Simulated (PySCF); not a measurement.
# M06-L/cc-pVTZ run of GaCl (SMILES [Cl][Ga])

What is the vertical singlet–triplet gap of GaCl at M06-L/cc-pVTZ? Input form: a Python script.

The results are computed with PySCF 2.14.0.

4 further runs of the same task are left out: 4 set aside as unsound or not needed.

**What is known from experiment.**

Q: How long is the bond?
A: Electronic spectroscopy of the gaseous diatomic gives an equilibrium length r_e of 2.2017 Å for ⁶⁹Ga³⁵Cl in its ¹Σ ground state, as compiled in a reference work [1].

Q: What is the vibrational frequency?
A: The compiled harmonic wavenumber ω_e is 365.3 cm⁻¹ for the same isotopologue and state, also from electronic spectroscopy [1]. It is the harmonic constant, not the observed fundamental.

Q: How strong is the bond?
A: The compiled dissociation energy D₀ of ⁶⁹Ga³⁵Cl is 475 kJ/mol [1]. An older compilation gives 4.9 eV [2], which is the same within rounding. A well depth calculated without spin-orbit coupling should lie above D₀ by roughly 12 kJ/mol, about 2 from zero-point energy and 10 from the spin-orbit lowering of the separated atoms.

Q: Where does the molecule absorb in the ultraviolet?
A: Molecular absorption spectrometry of the gas uses a band at 248.2 nm [2].

Q: What are the nuclear quadrupole couplings?
A: For gallium, a compiled microwave value of e²Qq is −84.7 MHz [3]; a second compilation lists the same magnitude, without the sign, for ⁶⁹Ga [4]. It is an old value and outdated: later work gives a larger magnitude, roughly 92 MHz. For chlorine, the compiled microwave value is −20 MHz [3], also old and doubtful, since later work gives a smaller magnitude.

Sources

[1] a printed reference work, on Group 13 diatomic hydrides and halides
[2] a printed reference work, on molecular absorption spectrometry of diatomic metal halides
[3] a printed reference work, on nuclear quadrupole coupling in group III compounds
[4] a printed reference work, on nuclear quadrupole resonance data for metal compounds

This is context; the session makes no direct comparison.

## (1) Starting point

GaCl has 2 atoms, charge 0, and is taken as a singlet. SMILES: `[Cl][Ga]`. The shape is that of a PBE0-D4/def2-TZVP optimisation.

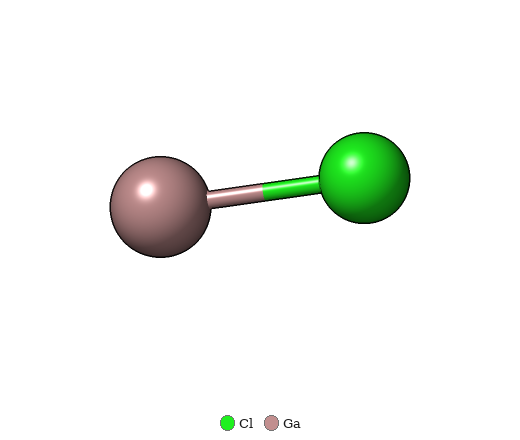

Viewed from a chosen angle; chlorine green, gallium pink.

## (2) A single-point energy at M06-L/cc-pVTZ

calc.py

```python
from pyscf import gto, dft

system = gto.Mole()
system.atom = '''
Cl     0.000000     0.000000    -0.023560
Ga     0.000000     0.000000     2.192160
'''
system.verbose = 3
system.basis = 'cc-pvtz'
system.max_memory = 1860
system.spin = 0
system.build()

calc0 = dft.RKS(system)
calc0.xc = 'm06-l'
calc0.conv_tol = 1e-10
calc0.grids.level = 5
calc0.kernel()
if not calc0.converged:
    calc0 = calc0.newton().run(calc0.mo_coeff, calc0.mo_occ)

energy = calc0.e_tot
print('Final energy', energy)
```

Launch:

```sh
$ OMP_NUM_THREADS=1 python calc.py
```

What it wrote:

```text
converged SCF energy = -2385.11984909068
Final energy -2385.119849090681
```

It took 12 s on 1 thread of Arm Neoverse V1, shared host; peak memory 0.39 GiB.

## (3) The triplet

input.py

```python
from pyscf import gto, dft

system = gto.M(
    atom='''
Cl     0.000000     0.000000    -0.044522
Ga     0.000000     0.000000     4.142582
''',
    charge=0,
    max_memory=1860,
    verbose=4,
    spin=2,
    basis='cc-pvtz',
    unit='bohr',
)

ks = dft.UKS(system)
ks.xc = 'm06-l'
ks.conv_tol = 1e-10
ks.grids.level = 5
ks.kernel()
if not ks.converged:
    ks = ks.newton().run(ks.mo_coeff, ks.mo_occ)

e_final = ks.e_tot
print('E = %.10f Eh' % e_final)
```

Launch:

```sh
$ OMP_NUM_THREADS=1 python input.py
```

What it wrote:

```text
PySCF version 2.14.0

[INPUT] num. atoms = 2
[INPUT] num. electrons = 48
[INPUT] charge = 0
[INPUT] spin (= nelec alpha-beta = 2S) = 2
[INPUT] symmetry False subgroup None
[INPUT] Mole.unit = bohr
[INPUT] Symbol           X                Y                Z      unit          X                Y                Z       unit  Magmom
[INPUT]  1 Cl     0.000000000000   0.000000000000  -0.023560027785 AA    0.000000000000   0.000000000000  -0.044522000000 Bohr   0.0
[INPUT]  2 Ga     0.000000000000   0.000000000000   2.192159988767 AA    0.000000000000   0.000000000000   4.142582000000 Bohr   0.0

nuclear repulsion = 125.862648742424
number of shells = 19
number of NR pGTOs = 170
number of NR cGTOs = 77
basis = cc-pvtz
ecp = {}

[... 32 lines left out ...]
[... the frontier-level lines of each cycle are left out ...]
[... 9 lines left out ...]
[... 11 lines left out ...]
[... 11 lines left out ...]
[... 11 lines left out ...]
[... 11 lines left out ...]
[... 5 lines left out ...]

cycle= 11 E= -2384.97467633659  delta_E= -3.5e-09  |g|= 1.19e-05  |ddm|= 0.000191


cycle= 12 E= -2384.97467633677  delta_E= -1.81e-10  |g|= 2.39e-06  |ddm|= 5.09e-05


cycle= 13 E= -2384.97467633678  delta_E= -1.18e-11  |g|= 6.26e-07  |ddm|= 1.11e-05


Extra cycle  E= -2384.97467633678  delta_E= 5e-12  |g|= 9.6e-07  |ddm|= 2.28e-06
converged SCF energy = -2384.97467633678  <S^2> = 2.0029207  2S+1 = 3.0019465
E = -2384.9746763368 Eh
```

Wall time 26 s (1 thread of Arm Neoverse V1, shared host); peak memory 0.4 GiB.

## (4) Results

At M06-L/cc-pVTZ:

```
                                        quantity           value
                           singlet: total energy  -2385.11985 Eh
                          singlet: dipole moment          2.49 D
                            singlet: HOMO energy        -6.55 eV
                            singlet: LUMO energy        -2.09 eV
                          singlet: HOMO–LUMO gap         4.47 eV
                           triplet: total energy  -2384.97468 Eh
                          triplet: dipole moment          1.66 D
     triplet: HOMO energy (highest over α and β)        -3.24 eV
                                   triplet: ⟨S²⟩           2.003
vertical energy of the triplet above the singlet        3.950 eV
```

In words: At this shape the triplet lies 3.95 eV (91 kcal/mol) above the singlet.
